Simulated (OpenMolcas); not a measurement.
**doublet ClNO+ at 6 levels**

Wanted: a comparison of 6 runs (UHF/STO-3G, U-r2SCAN/STO-3G, UPBE0/STO-3G, USVWN5/STO-3G, ROMP2/STO-3G, ROCCSD/STO-3G) of doublet ClNO+. 

The results are computed with OpenMolcas 26.06.

**What is known from experiment.**

Nitrosyl chloride is a bent triatomic molecule in which nitrogen is the central atom, bonded to oxygen and to chlorine. The properties below refer to the gas and are compiled values from reference works.

The Cl–N–O angle is 113.3° in the r0 structure, which is an effective geometry for the ground vibrational level [6]. The rotational constants of that level are A0 = 2.849 cm⁻¹, B0 = 0.191 cm⁻¹ and C0 = 0.179 cm⁻¹ [6]. Since B0 and C0 differ by only 0.012 cm⁻¹ while A0 is some fifteen times larger, the molecule is a near-prolate asymmetric top. Its total dipole moment is 1.9 D [5], and its first ionisation energy is 10.87 ± 0.01 eV [4].

The enthalpy of formation of the gas from the elements is 51.71 kJ/mol at 298.15 K [1]; a second work lists the standard value as 51.7 kJ/mol [3]. For the ideal gas at 0 K it is 12.83 ± 0.2 kcal/mol [2], or about 54 kJ/mol. The difference of about 2 kJ/mol between the two temperatures is in line with the heat contents involved, as the elements together take up slightly more heat on warming than the compound does. Zero-point motion makes the 0 K enthalpy higher, by roughly 0.7 kcal/mol, than the static energy difference between the molecule and its elements.

Sources

[1] a printed reference work, on standard thermodynamic data of inorganic substances
[2] a printed reference work, on enthalpies of formation of small gas molecules
[3] a printed reference work, on standard thermodynamic properties of inorganic substances
[4] a printed reference work, on gas-phase ionization energies and ion thermochemistry of chlorine compounds
[5] a printed reference work, on dielectric and surface properties of inorganic substances
[6] a printed reference work, on rotational constants and geometry of small molecules

This is context; the session makes no direct comparison.

## 1. The structure to begin with

The species is ClNO+ (3 atoms), typed as a doublet with charge +1. SMILES of the parent species: `O=NCl`. Geometry: relaxed at PBE0-D4/def2-TZVP. That shape belongs to the parent species and isn't relaxed for this state.

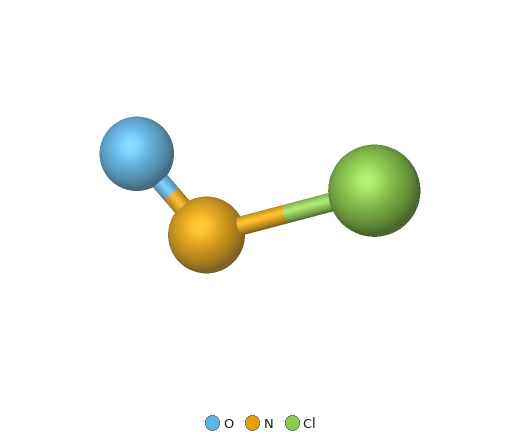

The structure, seen from a chosen angle (oxygen blue, nitrogen amber, chlorine green).

## 2. A single-point energy at UHF/STO-3G (run 1)

Input file input.xyz:

```xyz
3

O      1.000080    -0.338330     0.513880
N      0.052050    -0.599550    -0.035840
Cl    -1.052130     0.937900    -0.478040
```

Input file test.input:

```
&GATEWAY
BasLib=$CurrDir
Coord=input.xyz
Basis=STO-3G
Group=NoSym
&SEWARD
&SCF
UHF
Charge=1
Spin=2
Thresholds=1e-10 1e-07 1e-07 1e-05
PrOrbitals=1 1
```

The basis set STO-3G is read from a file made from the Basis Set Exchange's data (not shown).

On the command line:

```
export MOLCAS_MEM=1860
pymolcas test.input > test.log
```

Output:

```text
--- Start Module: gateway ---

                                              &GATEWAY

                       available to each process: 1.9 GB of memory, 1 thread

 Basis Set     1 Label: O.STO-3G
 Basis set is read from library:.
 basistype.tbl is not found

 Basis Set     2 Label: N.STO-3G
 Basis set is read from library:.
 basistype.tbl is not found

 Basis Set     3 Label: CL.STO-3G
 Basis set is read from library:.
 basistype.tbl is not found

++    Symmetry information:
      ---------------------

                    Character Table for C1

                             E
                    a        1  x, y, xy, Rz, z, xz, Ry, yz, Rx, I
--

++    Basis set information:
      ----------------------

      Basis set label: O.STO-3G.........

[... 158 lines left out ...]
++ Convergence information
[... 42 lines left out ...]
       Convergence after  32 Iterations
[... 4 lines left out ...]
 *                                                       Final Results                                                       *
[... 92 lines left out ...]
      Dipole Moment (debye):
[... 13 lines left out ...]
--- Stop Module: scf /rc=_RC_ALL_IS_WELL_ ---
--- Module scf spent 1 second ---

.##################.
.# Happy landing! #.
.##################.

    Timing: Wall=1.98 User=1.45 System=0.49
```

It took 2.2 s on 1 thread of AMD EPYC 9R14 (Zen 4), shared host; peak memory 0.37 GiB.

## 3. The energy at U-r2SCAN/STO-3G (run 2)

input.xyz is that of step 2.

Input file test.input:

```
&GATEWAY
  BasLib
  $CurrDir
  Coord
  input.xyz
  Basis
  STO-3G
  Group
  NoSym

&SEWARD
  GridInput
  Grid=UltraFine
  End of Grid

&SCF
  UHF
  Charge
  1
  Spin
  2
  KSDFT
  2
  1.0 MGGA_X_R2SCAN
  1.0 MGGA_C_R2SCAN
  Thresholds
  1e-10 1e-07 1e-07 1e-05
  PrOrbitals
  1 1
```

The basis set STO-3G is read from a file made from the Basis Set Exchange's data (not shown).

On the command line:

```
export MOLCAS_MEM=1860
pymolcas test.input > test.log
```

Output:

```text
--- Start Module: gateway ---

                                              &GATEWAY

                       available to each process: 1.9 GB of memory, 1 thread

 Basis Set     1 Label: O.STO-3G
 Basis set is read from library:.
 basistype.tbl is not found

 Basis Set     2 Label: N.STO-3G
 Basis set is read from library:.
 basistype.tbl is not found

 Basis Set     3 Label: CL.STO-3G
 Basis set is read from library:.
 basistype.tbl is not found

++    Symmetry information:
      ---------------------

                    Character Table for C1

                             E
                    a        1  x, y, xy, Rz, z, xz, Ry, yz, Rx, I
--

++    Basis set information:
      ----------------------

      Basis set label: O.STO-3G.........

[... 177 lines left out ...]
++ Convergence information
[... 26 lines left out ...]
       Convergence after  23 Iterations
[... 4 lines left out ...]
 *                                                       Final Results                                                       *
[... 92 lines left out ...]
      Dipole Moment (debye):
[... 13 lines left out ...]
--- Stop Module: scf /rc=_RC_ALL_IS_WELL_ ---
--- Module scf spent 6 seconds ---

.##################.
.# Happy landing! #.
.##################.

    Timing: Wall=6.97 User=5.74 System=1.19
```

It took 7.2 s on 1 thread of AMD EPYC 9R14 (Zen 4), shared host; peak memory 0.37 GiB.

## 4. The energy at UPBE0/STO-3G (run 3)

input.xyz is that of step 3.

Input file test.inp:

```
* ClNO Kohn-Sham DFT
>>> EXPORT MOLCAS_PRINT=2
&GATEWAY
BASLIB = $CurrDir
COORD = input.xyz
BASIS = STO-3G
GROUP = NoSym
&SEWARD
GRIDINPUT
Grid=UltraFine
End of Grid
&SCF
UHF
CHARGE = 1
SPIN = 2
KSDFT = PBE0
THRESHOLDS = 1e-10 1e-07 1e-07 1e-05
PRORBITALS = 1 1
```

The basis set STO-3G is read from a file made from the Basis Set Exchange's data (not shown).

On the command line:

```
export MOLCAS_MEM=1860
pymolcas test.inp > test.log
```

Output:

```text
--- Start Module: gateway ---

                                              &GATEWAY

                       available to each process: 1.9 GB of memory, 1 thread

 Basis Set     1 Label: O.STO-3G
 Basis set is read from library:.
 basistype.tbl is not found

 Basis Set     2 Label: N.STO-3G
 Basis set is read from library:.
 basistype.tbl is not found

 Basis Set     3 Label: CL.STO-3G
 Basis set is read from library:.
 basistype.tbl is not found

++    Symmetry information:
      ---------------------

                    Character Table for C1

                             E
                    a        1  x, y, xy, Rz, z, xz, Ry, yz, Rx, I
--

++    Basis set information:
      ----------------------

      Basis set label: O.STO-3G.........

[... 179 lines left out ...]
++ Convergence information
[... 29 lines left out ...]
       Convergence after  22 Iterations
[... 4 lines left out ...]
 *                                                       Final Results                                                       *
[... 92 lines left out ...]
      Dipole Moment (debye):
[... 13 lines left out ...]
--- Stop Module: scf /rc=_RC_ALL_IS_WELL_ ---
--- Module scf spent 4 seconds ---

.##################.
.# Happy landing! #.
.##################.

    Timing: Wall=5.18 User=3.97 System=1.17
```

It took 5.4 s on 1 thread of AMD EPYC 9R14 (Zen 4), shared host; peak memory 0.37 GiB.

Runs 4 to 5 aren't shown in full; the table further down has their settings and results.

## 5. A single-point energy at ROCCSD/STO-3G (run 6)

input.xyz is that of step 4.

Input file test.input:

```
&GATEWAY
  BASLIB
  $CurrDir
  COORD
  input.xyz
  BASIS
  STO-3G
  GROUP
  NoSym

&SEWARD

&SCF
  UHF
  CHARGE
  1
  SPIN
  2
  THRESHOLDS
  1e-10 1e-07 1e-07 1e-05
  PRORBITALS
  1 1

&RASSCF
  FILEORB
  $Project.UnaOrb
  SPIN
  2
  NACTEL
  1 0 0
  INACTIVE
  15
  RAS2
  1
  OUTORBITALS
  Canonical
  ORBLISTING
  Nothing

&MOTRA
  JOBIPH
  FROZEN
  7

&CCSDT
  CCSD
  ITERATIONS
  80
  ACCURACY
  1e-08
  EXTRAPOLATION
  5 4
```

The basis set STO-3G is read from a file made from the Basis Set Exchange's data (not shown).

On the command line:

```
export MOLCAS_MEM=1860
pymolcas test.input > test.log
```

Output:

```text
--- Start Module: gateway ---

                                              &GATEWAY

                       available to each process: 1.9 GB of memory, 1 thread

 Basis Set     1 Label: O.STO-3G
 Basis set is read from library:.
 basistype.tbl is not found

 Basis Set     2 Label: N.STO-3G
 Basis set is read from library:.
 basistype.tbl is not found

 Basis Set     3 Label: CL.STO-3G
 Basis set is read from library:.
 basistype.tbl is not found

++    Symmetry information:
      ---------------------

                    Character Table for C1

                             E
                    a        1  x, y, xy, Rz, z, xz, Ry, yz, Rx, I
--

++    Basis set information:
      ----------------------

      Basis set label: O.STO-3G.........

[... 205 lines left out ...]
 *                                             SCF/KS-DFT Program, Final results                                             *
[... 189 lines left out ...]
      Title:UHF natural orbitals
[... 29 lines left out ...]
      energy=    -581.729903
[... 14 lines left out ...]
      RASSCF energy for state  1                   -581.72990264
[... 72 lines left out ...]
      Natural orbitals for root   1 are written to the RASORB.1 file
[... 116 lines left out ...]
      energy convergence criterium                0.00000001000000
[... 30 lines left out ...]
      Reference energy    :      -581.7299026358999
[... 42 lines left out ...]
 Five largest amplitudes of :T2abab
  SYMA   SYMB   SYMI   SYMJ     A      B      I      J     VALUE
    1      1      1      1      1      2      5      5    -0.1578796444
    1      1      1      1      2      1      8      8     0.1094532862
    1      1      1      1      2      1      8      6     0.0765149054
    1      1      1      1      2      3      8      8    -0.0741942931
    1      1      1      1      1      3      5      4     0.0740594679
 Euclidian norm is :     0.3526728635

      Happy Landing!

--- Stop Module: ccsdt /rc=_RC_ALL_IS_WELL_ ---

.##################.
.# Happy landing! #.
.##################.

    Timing: Wall=4.07 User=2.47 System=0.72
```

Wall time 4.5 s (1 thread of AMD EPYC 9R14 (Zen 4), shared host); peak memory 0.37 GiB.

## 6. All runs side by side

```
run            level  integration grid  frozen core orbitals  cc max iter  energy (Eh)  HOMO energy (eV)  LUMO energy (eV)   ⟨S²⟩  wall time
  1       UHF/STO-3G                 –                     –            –  -581.737538            -19.83             -8.09  1.024      2.2 s
  2  U-r2SCAN/STO-3G         UltraFine                     –            –  -582.909286            -15.62            -14.62  0.755      7.2 s
  3     UPBE0/STO-3G         UltraFine                     –            –  -582.694232            -16.63            -13.62  0.765      5.4 s
  4    USVWN5/STO-3G         UltraFine                     –            –  -580.455924            -15.31            -14.99  0.752      6.3 s
  5     ROMP2/STO-3G                 –                     7            –  -581.899506                 –                 –      –      3.6 s
  6    ROCCSD/STO-3G                 –                     7           80  -581.907107                 –                 –      –      4.5 s
```

## 7. What came out

| quantity | value |
| --- | --- |
| run 6: total energy | -581.90711 Eh |

Totals of different functionals can't be ranked against each other. Spin contamination: run 1 ⟨S²⟩ = 1.02. All runs together took 29 s, the longest 7.2 s.
